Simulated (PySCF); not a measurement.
**One shape, several levels: GeH3F (fluorogermane)**

We compute a comparison of 5 runs (HF/STO-3G, HF/3-21G, PBE0/def2-SVP, CCSD(T)/3-21G, CCSD(T)/6-311G**) of GeH3F (fluorogermane). Input form: a Python script.

Program for the calculation: PySCF 2.14.0.

**Experimental background.**

Vibrational spectroscopy of the gas gives all six fundamentals of this C₃ᵥ molecule, here as compiled values. The Ge–H stretches lie at 2120.6 cm⁻¹ (ν₁, a₁) and 2131.8 cm⁻¹ (ν₄, e) [1]. The GeH₃ deformations follow at 859.0 cm⁻¹ (ν₂, a₁) and 874.2 cm⁻¹ (ν₅, e), the Ge–F stretch at 689.1 cm⁻¹ (ν₃, a₁) and the GeH₃ rock at 642.5 cm⁻¹ (ν₆, e) [1]. These are observed fundamentals, so they include anharmonicity. It matters most for the Ge–H stretches, where harmonic wavenumbers lie higher by very roughly 70 cm⁻¹.

Microwave and infrared spectroscopy together give a Ge–F bond length of 1.732 Å in the gas, also a compiled value [2]. Zero-point motion generally makes a bond length derived from rotational constants slightly longer than the equilibrium one, here by perhaps a few thousandths of an ångström.

Photoelectron spectroscopy of the gas gives a compiled vertical ionisation energy of 12.3 eV for the 2e orbital [3]. The label counts valence orbitals only, since an all-electron numbering would also include e orbitals of the germanium core. The matching calculated quantity is the energy difference between cation and neutral molecule, both at the neutral geometry; an adiabatic value would also include the relaxation of the cation.

Sources

[1] a printed reference work, on vibrational frequencies of small polyatomic molecules
[2] a printed reference work, on gas-phase molecular structures, bond lengths and angles
[3] a printed reference work, on photoelectron ionization energies of small inorganic molecules

This is context; the session makes no direct comparison.

**1. The molecule**

GeH3F has 5 atoms, charge 0, and is taken as a singlet. As SMILES, `[F][GeH3]`. The shape is that of a PBE0-D4/def2-TZVP optimisation.

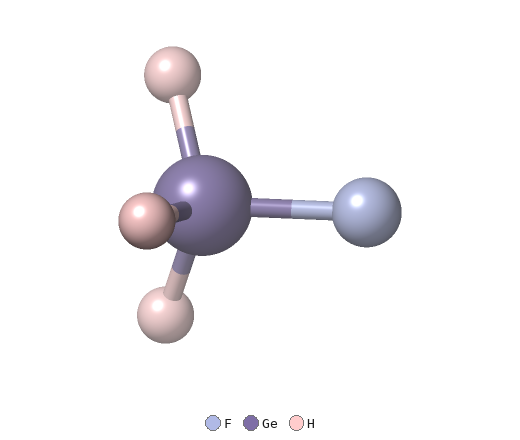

Viewed from a chosen angle; fluorine light blue, germanium purple, hydrogen pink.

**2. Energy and forces at HF/STO-3G (run 1)**

Input file run.py:

```python
# [F][GeH3]
import pyscf.grad
from pyscf import gto, scf

mol = gto.M(
    atom='''
F     -1.046500     0.474300     1.162200
Ge     0.068200    -0.041600    -0.072800
H      1.331000    -0.512000     0.658600
H     -0.627800    -1.178000    -0.831200
H      0.325100     1.183600    -0.958100
''',
    verbose=4,
    max_memory=1860,
    basis='sto-3g',
    spin=0,
)

mf = scf.RHF(mol)
mf.conv_tol = 1e-10
mf.kernel()
if not mf.converged:
    mf = mf.newton().run(mf.mo_coeff, mf.mo_occ)

e_tot = mf.e_tot
print('E = %.10f Eh' % e_tot)
grad = mf.Gradients().kernel()
mf.analyze()
```

Command:

```sh
$ OMP_NUM_THREADS=1 python run.py
```

Standard output:

```text
PySCF version 2.14.0

[... 55 lines left out ...]
converged SCF energy = -2151.53693248888
[... 16 lines left out ...]
Two-electron Energy =                  996.130377759905286
[... 5 lines left out ...]
MO #2   energy= -50.4234830394475  occ= 2
[... 3 lines left out ...]
MO #6   energy= -25.810767566875   occ= 2
[... 3 lines left out ...]
MO #10  energy= -4.5484360931523   occ= 2
[... 3 lines left out ...]
MO #14  energy= -0.689877516601243 occ= 2
[... 3 lines left out ...]
MO #18  energy= -0.474686620646182 occ= 2
[... 3 lines left out ...]
MO #22  energy= -0.377382645365734 occ= 2
[... 3 lines left out ...]
MO #26  energy= 0.530644608323439  occ= 0
[... 34 lines left out ...]
Dipole moment(X, Y, Z, Debye):  0.89284, -0.41271, -0.98963
```

Run time: 3.3 s. Hardware: 1 thread of Intel Xeon at 2.50GHz (Skylake/Cascade Lake), shared host; peak memory 0.12 GiB.

**3. Energy and gradient at HF/3-21G (run 2)**

Input file calc.py:

```python
from pyscf import gto, scf

mol = gto.M(
    atom='''
F   -1.046500   0.474300   1.162200
Ge   0.068200  -0.041600  -0.072800
H    1.331000  -0.512000   0.658600
H   -0.627800  -1.178000  -0.831200
H    0.325100   1.183600  -0.958100
''',
    charge=0,
    basis='3-21g',
    verbose=4,
    max_memory=1860,
)

mf = scf.RHF(mol)
mf.conv_tol = 1e-10
mf.kernel()
if not mf.converged:
    mf = mf.newton().run(mf.mo_coeff, mf.mo_occ)

energy = mf.e_tot
print('Final energy', energy)
grad = mf.nuc_grad_method().kernel()
mf.analyze()
```

Command:

```sh
$ OMP_NUM_THREADS=1 python calc.py
```

Standard output:

```text
PySCF version 2.14.0

[... 69 lines left out ...]
Total Energy =                       -2166.001156247642939
[... 7 lines left out ...]
MO #1   energy= -402.738632960926  occ= 2
[... 5 lines left out ...]
MO #7   energy= -7.18758108498769  occ= 2
[... 5 lines left out ...]
MO #13  energy= -1.59007118847569  occ= 2
[... 5 lines left out ...]
MO #19  energy= -0.594106099000508 occ= 2
[... 5 lines left out ...]
MO #25  energy= 0.211175997395744  occ= 0
[... 5 lines left out ...]
MO #31  energy= 1.30509949319607   occ= 0
[... 5 lines left out ...]
MO #37  energy= 3.70703848385587   occ= 0
[... 45 lines left out ...]
Dipole moment(X, Y, Z, Debye):  1.61097, -0.74491, -1.78532
```

Wall time 4.5 s (1 thread of Intel Xeon at 2.50GHz (Skylake/Cascade Lake), shared host); peak memory 0.12 GiB.

Run 3 isn't shown in full; the table further down has it.

**4. A single-point energy at CCSD(T)/3-21G (run 4)**

Input file run.py:

```python
from pyscf import gto, scf, cc

mol = gto.M(
    atom='''
F     -1.977598     0.896297     2.196240
Ge     0.128879    -0.078613    -0.137572
H      2.515225    -0.967540     1.244574
H     -1.186370    -2.226097    -1.570740
H      0.614350     2.236680    -1.810547
''',
    charge=0,
    max_memory=1860,
    basis='3-21g',
    unit='bohr',
    verbose=4,
    spin=0,
)

calc0 = scf.RHF(mol)
calc0.conv_tol = 1e-10
calc0.kernel()
if not calc0.converged:
    calc0 = calc0.newton().run(calc0.mo_coeff, calc0.mo_occ)

mycc = cc.CCSD(calc0, frozen=10)
mycc.kernel()
e_t = mycc.ccsd_t()
energy = mycc.e_tot + e_t
print('E = %.10f Eh' % energy)
calc0.analyze()
```

Command:

```sh
$ OMP_NUM_THREADS=1 python run.py
```

Standard output:

```text
PySCF version 2.14.0

[... 85 lines left out ...]
Total Energy =                       -2166.001156252763394
[... 7 lines left out ...]
MO #1   energy= -402.738632956339  occ= 2
[... 5 lines left out ...]
MO #7   energy= -7.18758108118256  occ= 2
[... 5 lines left out ...]
MO #13  energy= -1.59007118445468  occ= 2
[... 5 lines left out ...]
MO #19  energy= -0.594106129644959 occ= 2
[... 5 lines left out ...]
MO #25  energy= 0.21117598483511   occ= 0
[... 5 lines left out ...]
MO #31  energy= 1.30509949777123   occ= 0
[... 5 lines left out ...]
MO #37  energy= 3.70703852743542   occ= 0
[... 45 lines left out ...]
Dipole moment(X, Y, Z, Debye):  1.61097, -0.74492, -1.78532
```

Run time: 4.5 s. Hardware: 1 thread of Intel Xeon at 2.50GHz (Skylake/Cascade Lake), shared host; peak memory 0.12 GiB.

**5. A single-point energy at CCSD(T)/6-311G(d,p) (run 5)**

Input file geometry.xyz:

```xyz
5
FGeH3
F     -1.046500     0.474300     1.162200
Ge     0.068200    -0.041600    -0.072800
H      1.331000    -0.512000     0.658600
H     -0.627800    -1.178000    -0.831200
H      0.325100     1.183600    -0.958100
```

Input file input.py:

```python
# [F][GeH3]
from pyscf import gto, cc

system = gto.M(
    atom='geometry.xyz',
    max_memory=1860,
    verbose=4,
    basis='6-311g**',
)

hf = system.RHF()
hf.conv_tol = 1e-10
hf.kernel()
if not hf.converged:
    hf = hf.newton().run(hf.mo_coeff, hf.mo_occ)

mycc = cc.CCSD(hf, frozen=10)
mycc.kernel()
e_t = mycc.ccsd_t()
energy = mycc.e_tot + e_t
print('E(%s) = %.9f' % ('CCSD(T)', energy))
hf.analyze()
```

Command:

```sh
$ OMP_NUM_THREADS=1 python input.py
```

Standard output:

```text
PySCF version 2.14.0

[... 59 lines left out ...]
converged SCF energy = -2176.55682335952
[... 40 lines left out ...]
MO #3   energy= -46.2659638175378  occ= 2
[... 10 lines left out ...]
MO #14  energy= -1.6665561238754   occ= 2
[... 10 lines left out ...]
MO #25  energy= 0.150810794123703  occ= 0
[... 10 lines left out ...]
MO #36  energy= 0.823637575286135  occ= 0
[... 10 lines left out ...]
MO #47  energy= 1.69775879848495   occ= 0
[... 10 lines left out ...]
MO #58  energy= 2.68387469449932   occ= 0
[... 10 lines left out ...]
MO #69  energy= 5.07807438565484   occ= 0
[... 10 lines left out ...]
MO #80  energy= 850.70609900235    occ= 0
[... 88 lines left out ...]
Dipole moment(X, Y, Z, Debye):  1.65502, -0.76540, -1.83404
```

It took 32 s on 1 thread of Intel Xeon at 2.50GHz (Skylake/Cascade Lake), shared host; peak memory 0.35 GiB.

**6. All runs side by side**

```csv
run,level,integration grid,task,energy (Eh),dipole moment (D) of the reference,HOMO energy (eV),LUMO energy (eV),wall time
1,HF/STO-3G,–,gradient,-2151.536932,1.40,-10.27,11.95,3.3 s
2,HF/3-21G,–,gradient,-2166.001156,2.52,-13.04,3.66,4.5 s
3,PBE0/def2-SVP,5,gradient,-2177.962713,2.13,-9.56,0.11,27 s
4,CCSD(T)/3-21G,–,energy,-2166.196851,2.52,-13.04,3.66,4.5 s
5,CCSD(T)/6-311G**,–,energy,-2177.042679,2.59,-13.25,2.58,32 s
```

**7. Results**

| quantity | value |
| --- | --- |
| run 5: total energy | -2177.04268 Eh |
| run 5: dipole moment (Hartree–Fock density) | 2.59 D |
| run 5: HOMO energy (Hartree–Fock orbitals) | -13.25 eV |
| run 5: LUMO energy (Hartree–Fock orbitals) | 2.58 eV |
| run 5: HOMO–LUMO gap (Hartree–Fock orbitals) | 15.83 eV |
| run 5: correlation energy (10 core orbitals frozen) | -485.9 mEh |
| run 5: (T) correction | -11.39 mEh |
| run 5: T1 diagnostic | 0.011 |

What this shows: Over runs 1, 2, 3 the dipole moment (its size) runs from 1.40 D (HF/STO-3G) to 2.52 D (HF/3-21G). Over runs 1, 2, 3 the HOMO–LUMO gap runs from 9.67 eV (PBE0/def2-SVP) to 22.22 eV (HF/STO-3G). The two ends differ in method and basis. In run 1 the basis is minimal, so the values are rough. All runs together took 72 s, the longest 32 s.
